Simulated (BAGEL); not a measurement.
**Cl2 (chlorine) at NEVPT2(14,8)/aug-cc-pVTZ (density fitting with qzvpp-jkfit)**

Aim: the energy change on altering one bond length of Cl2 (chlorine) at NEVPT2(14,8)/aug-cc-pVTZ (density fitting with qzvpp-jkfit), from 2 runs. 

The results are computed with BAGEL 1.2.2.

14 further runs of the same task are left out: 1 that didn't finish, 13 set aside as unsound or not needed.

**What is known from experiment.**

Molecular chlorine, $\mathrm{Cl_2}$: measured properties

Chlorine is a diatomic gas under ordinary conditions. The values below are compiled ones from reference works and describe the gaseous molecule.

Spectroscopy gives an equilibrium bond length of $0.1989\ \mathrm{nm}$ [7]. Another compilation has $1.99\ \text{Å}$ [2], and an old value from band spectra is $1.98\ \text{Å}$ [8]. The harmonic constant of the stretching vibration is listed as $559.7\ \mathrm{cm^{-1}}$ [2]. An older spectroscopic value of $564.9\ \mathrm{cm^{-1}}$ [7] is doubtful, since it lies above the usual harmonic constant of about $560\ \mathrm{cm^{-1}}$, and the observed fundamental is lower still.

The spectroscopic dissociation energy $D_0$ is $2.481\ \mathrm{eV}$ [7]. The bond dissociation energy at $298\ \mathrm{K}$, from thermochemical data, is $58.2\ \mathrm{kcal/mol}$ [5], or about $2.5\ \mathrm{eV}$; the same figure is also tabulated simply as the bond energy [6]. The value at $298\ \mathrm{K}$ is expected to exceed $D_0$ by about $0.04\ \mathrm{eV}$, because it includes the thermal enthalpy of the atoms and the molecule. A static calculation without spin-orbit coupling should give a well deeper than $D_0$ by roughly $0.1\ \mathrm{eV}$, about one third of it from zero-point energy and the rest from the spin-orbit lowering of the two free atoms.

The first ionization energy is given as $11.48 \pm 0.01\ \mathrm{eV}$ [1] and as $11.50\ \mathrm{eV}$ [2]. For the electron affinity there are two older values, $2.44\ \mathrm{eV}$ [13] and $2.5\ \mathrm{eV}$ [12]. Both are close to the accepted adiabatic affinity of about $2.4\ \mathrm{eV}$; the vertical affinity is much smaller, as the bond lengthens considerably in the anion.

The mean polarizability volume is $4.50\ \text{Å}^3$ from molar refraction [11]. Other compiled values are $4.6 \times 10^{-30}\ \mathrm{m^3}$ [10] and an older $46.1 \times 10^{-25}\ \mathrm{cm^3}$ [9], which agree with each other at about $4.6\ \text{Å}^3$.

The molar heat capacity of the gas at constant pressure is $34.13\ \mathrm{J\,K^{-1}\,mol^{-1}}$ at $288.15\ \mathrm{K}$ and $1\ \mathrm{atm}$ [4]. At constant volume it is $6.01\ \mathrm{cal\,K^{-1}\,mol^{-1}}$ at room temperature [3], slightly below the usual value of roughly $6.1$ in the same unit.

Sources

[1] a printed reference work, on ionization potentials of molecular species
[2] a printed reference work, on atomic polarizabilities and spectroscopic constants of diatomic molecules
[3] a printed reference work, on kinetic theory and specific heats of gases
[4] a printed reference work, on heat capacities of gases and energy equipartition
[5] a printed reference work, on bond dissociation energies of gaseous molecules
[6] a printed reference work, on lone pairs, electronegativity and diatomic bond energies
[7] a printed reference work, on molecular spectroscopy data for small molecules
[8] a printed reference work, on interatomic potentials and constants of diatomic molecules
[9] a printed reference work, on high-pressure gas chromatography with supercritical mobile phases
[10] a printed reference work, on induced dipole interactions and molecular polarizabilities
[11] a printed reference work, on dipole moments and polarizabilities of small molecules
[12] a printed reference work, on ionization and excitation processes in gas plasmas
[13] a printed reference work, on molecular dipole moments, polarizabilities and electron affinities

This is context; the session makes no direct comparison.

## (1) Starting point

Cl2 has 2 atoms, charge 0, and is taken as a singlet. As SMILES, `ClCl`. The coordinates come from a GFN2-xTB relaxation.

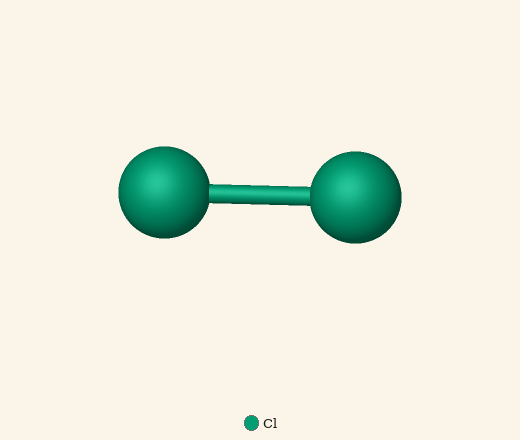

Viewed from a chosen angle; chlorine teal.

## (2) The energy at NEVPT2(14,8)/aug-cc-pVTZ (density fitting with qzvpp-jkfit)

calc.json

```json
{ "bagel": [

{
  "title": "molecule",
  "basis": "aug-cc-pvtz.json",
  "df_basis": "qzvpp-jkfit",
  "angstrom": true,
  "geometry": [
    { "atom": "Cl", "xyz": [    0.859850,   -0.286310,    0.440860 ] },
    { "atom": "Cl", "xyz": [   -0.859850,    0.286310,   -0.440860 ] }
  ]
},
{ "title": "hf" },
{ "title": "nevpt2", "nstate": 1, "nact": 8, "nclosed": 10, "maxiter": 200, "natocc": true, "ncore": 10 }

]}
```

The basis set aug-cc-pVTZ is read from a file made from the Basis Set Exchange's data (not shown).

Launch:

```
$ BAGEL_NUM_THREADS=1 BAGEL calc.json > calc.out
```

What it wrote:

```text
* using 1 threads per process

  ===============================================================
  ===============================================================

  *** Geometry ***

  { "atom" : "Cl", "xyz" : [      1.624881,     -0.541047,      0.833105 ] },
  { "atom" : "Cl", "xyz" : [     -1.624881,      0.541047,     -0.833105 ] },

  Number of auxiliary basis functions:      256

  Since a DF basis is specified, we compute 2- and 3-index integrals:
    o Being stored without compression. Storage requirement is 0.020 GB

  Number of basis functions:      100
  Number of electrons      :       34

    * METHOD: MOLECULE                             0.09

  *** RHF ***

  === Nuclear Repulsion ===
    75.8738341152

      * DIIS with orbital gradients will be used.

  === RHF iteration (aug-cc-pvtz.json) ===
      0       -918.98488178          0.00538283           0.03
      1       -918.99806296          0.00163988           0.03
      2       -918.99931483          0.00063772           0.03
      3       -918.99951308          0.00009425           0.03
      4       -918.99951762          0.00001815           0.03
      5       -918.99951787          0.00000348           0.03
      6       -918.99951788          0.00000041           0.03
      7       -918.99951788          0.00000009           0.03
      8       -918.99951788          0.00000001           0.03
      9       -918.99951788          0.00000000           0.03
    * SCF iteration converged.

    * Permanent dipole moment:
           (    0.000000,    -0.000000,     0.000000) a.u.

    * METHOD: HF                                   0.33

    * freezing 10 orbitals
  ---------------------------
      CASSCF calculation
  ---------------------------

    * nstate   :      1
    * nclosed  :     10
    * nact     :      8
    * nvirt    :     82
  === CASSCF iteration (aug-cc-pvtz.json) ===

    * Using the second-order algorithm

      0  0      -919.00712120     9.47e-04      0.02

      1  0      -919.02310919     7.56e-04      0.15

      2  0      -919.02431559     1.21e-04      0.17

      3  0      -919.02432539     2.12e-05      0.16

      4  0      -919.02432598     7.22e-06      0.16

      5  0      -919.02432606     2.62e-06      0.16

      6  0      -919.02432607     9.57e-07      0.16

      7  0      -919.02432607     3.49e-07      0.16

      8  0      -919.02432607     1.27e-07      0.17

      9  0      -919.02432607     4.64e-08      0.17

     10  0      -919.02432607     1.69e-08      0.15

     11  0      -919.02432607     6.18e-09      0.14

    * Second-order optimization converged. *

     guess   0:   closed 1111111.             open ........

  === FCI iteration ===

      0  0      -918.99899315     2.07e-02      0.00
      1  0      -919.02346228     3.61e-03      0.00
      2  0      -919.02429179     7.09e-04      0.00
      3  0      -919.02432592     5.77e-05      0.00
      4  0      -919.02432607     3.29e-06      0.00
      5  0      -919.02432607     7.46e-07      0.00
      6  0      -919.02432607     1.06e-07      0.00
      7  0 *    -919.02432607     1.05e-11      0.00

     * ci vector, state   0, <S^2> = -0.0000
       2222222.    -0.9868788556
       222222.2     0.1533820565

  === DF-NEVPT2 calculation ===

    * 3-index integral transformation done
    * assembly done

      NEVPT2 correlation energy:   -0.3236622585      0.07

          (+0)      0.0000000000
          (+0)'     0.0000000000
          (+1)      0.0000000000
          (+1)'     0.0000000000
          (+2)      0.0000000000
          (-1)      0.0000000000
          (-1)'    -0.0661038066
          (-2)     -0.2575584520

      NEVPT2 total energy:       -919.3479883288

    * METHOD: NEVPT2                               8.43

  ===============================================================
```

Wall time 9 s (1 thread of Arm Neoverse V1, shared host); peak memory 0.48 GiB.

## (3) The distorted shape

input.json

```json
{ "bagel": [

{
  "title": "molecule",
  "basis": "aug-cc-pvtz.json",
  "df_basis": "qzvpp-jkfit",
  "angstrom": true,
  "geometry": [
    { "atom": "Cl", "xyz": [       1.117844,      -0.372216,       0.573138 ] },
    { "atom": "Cl", "xyz": [      -0.859850,       0.286310,      -0.440860 ] }
  ]
},

{ "title": "hf" },

{ "title": "casscf", "nstate": 1, "nact": 8, "nclosed": 10, "maxiter": 200, "natocc": true },

{ "title": "nevpt2", "nstate": 1, "nact": 8, "nclosed": 10, "maxiter": 200, "natocc": true, "ncore": 10 }

]}
```

The basis set aug-cc-pVTZ is read from a file made from the Basis Set Exchange's data (not shown).

Launch:

```
$ BAGEL_NUM_THREADS=1 BAGEL input.json > input.out
```

What it wrote:

```text
* using 1 threads per process

  ===============================================================
  ===============================================================

  *** Geometry ***

  { "atom" : "Cl", "xyz" : [      2.112419,     -0.703386,      1.083074 ] },
  { "atom" : "Cl", "xyz" : [     -1.624881,      0.541047,     -0.833105 ] },

  Number of auxiliary basis functions:      256

  Since a DF basis is specified, we compute 2- and 3-index integrals:
    o Being stored without compression. Storage requirement is 0.020 GB

  Number of basis functions:      100
  Number of electrons      :       34

    * METHOD: MOLECULE                             0.09

  *** RHF ***

  === Nuclear Repulsion ===
    65.9759458270

      * DIIS with orbital gradients will be used.

  === RHF iteration (aug-cc-pvtz.json) ===
      0       -918.95583858          0.00469003           0.02
      1       -918.96762945          0.00133901           0.02
      2       -918.96867447          0.00053707           0.02
      3       -918.96881000          0.00008017           0.02
      4       -918.96881364          0.00001612           0.02
      5       -918.96881382          0.00000319           0.02
      6       -918.96881384          0.00000042           0.02
      7       -918.96881384          0.00000010           0.02
      8       -918.96881384          0.00000002           0.02
      9       -918.96881384          0.00000001           0.02
    * SCF iteration converged.

    * Permanent dipole moment:
           (    0.000000,    -0.000000,     0.000000) a.u.

    * METHOD: HF                                   0.32

  ---------------------------
      CASSCF calculation
  ---------------------------

    * nstate   :      1
    * nclosed  :     10
    * nact     :      8
    * nvirt    :     82
  === CASSCF iteration (aug-cc-pvtz.json) ===

    * Using the second-order algorithm

      0  0      -918.99781057     2.54e-03      0.02

      1  0      -919.01051615     3.58e-04      0.16

      2  0      -919.01056960     2.62e-05      0.15

      3  0      -919.01056993     2.81e-06      0.15

      4  0      -919.01056993     7.44e-07      0.15

      5  0      -919.01056993     2.12e-07      0.15

      6  0      -919.01056993     5.77e-08      0.14

      7  0      -919.01056993     1.54e-08      0.14

      8  0      -919.01056993     4.09e-09      0.13

    * Second-order optimization converged. *

     guess   0:   closed 1111111.             open ........

  === FCI iteration ===

      0  0      -918.96716795     2.22e-02      0.00
      1  0      -919.00841565     5.08e-03      0.00
      2  0      -919.01048198     1.02e-03      0.00
      3  0      -919.01056900     1.31e-04      0.00
      4  0      -919.01056991     2.01e-05      0.00
      5  0      -919.01056993     2.20e-06      0.00
      6  0      -919.01056993     5.86e-07      0.00
      7  0 *    -919.01056993     3.70e-11      0.00

     * ci vector, state   0, <S^2> = 0.0000
       2222222.    -0.9658042035
       222222.2     0.2539093406

    * METHOD: CASSCF                               1.25

    * freezing 10 orbitals

  === DF-NEVPT2 calculation ===

    * 3-index integral transformation done
    * assembly done

      NEVPT2 correlation energy:   -0.3166889835      0.07

          (+0)      0.0000000000
          (+0)'     0.0000000000
          (+1)      0.0000000000
          (+1)'     0.0000000000
          (+2)      0.0000000000
          (-1)      0.0000000000
          (-1)'    -0.0638520116
          (-2)     -0.2528369719

      NEVPT2 total energy:       -919.3272589173

    * METHOD: NEVPT2                               6.27

  ===============================================================
```

Wall time 8.1 s (1 thread of Arm Neoverse V1, shared host); peak memory 0.48 GiB.

## (4) Results

At NEVPT2(14,8)/aug-cc-pVTZ (density fitting with qzvpp-jkfit), 10 core orbitals frozen:

| quantity | value |
| --- | --- |
| first shape: total energy | -919.34799 Eh |
| distorted shape: total energy | -919.32726 Eh |
| energy change with the Cl1–Cl2 bond stretched from 2.016 to 2.318 Å | 0.564 eV |

With the Cl1–Cl2 bond stretched from 2.016 to 2.318 Å the energy rises by 0.56 eV (13.0 kcal/mol). The first shape isn't relaxed at this level, so the change isn't measured from a minimum.
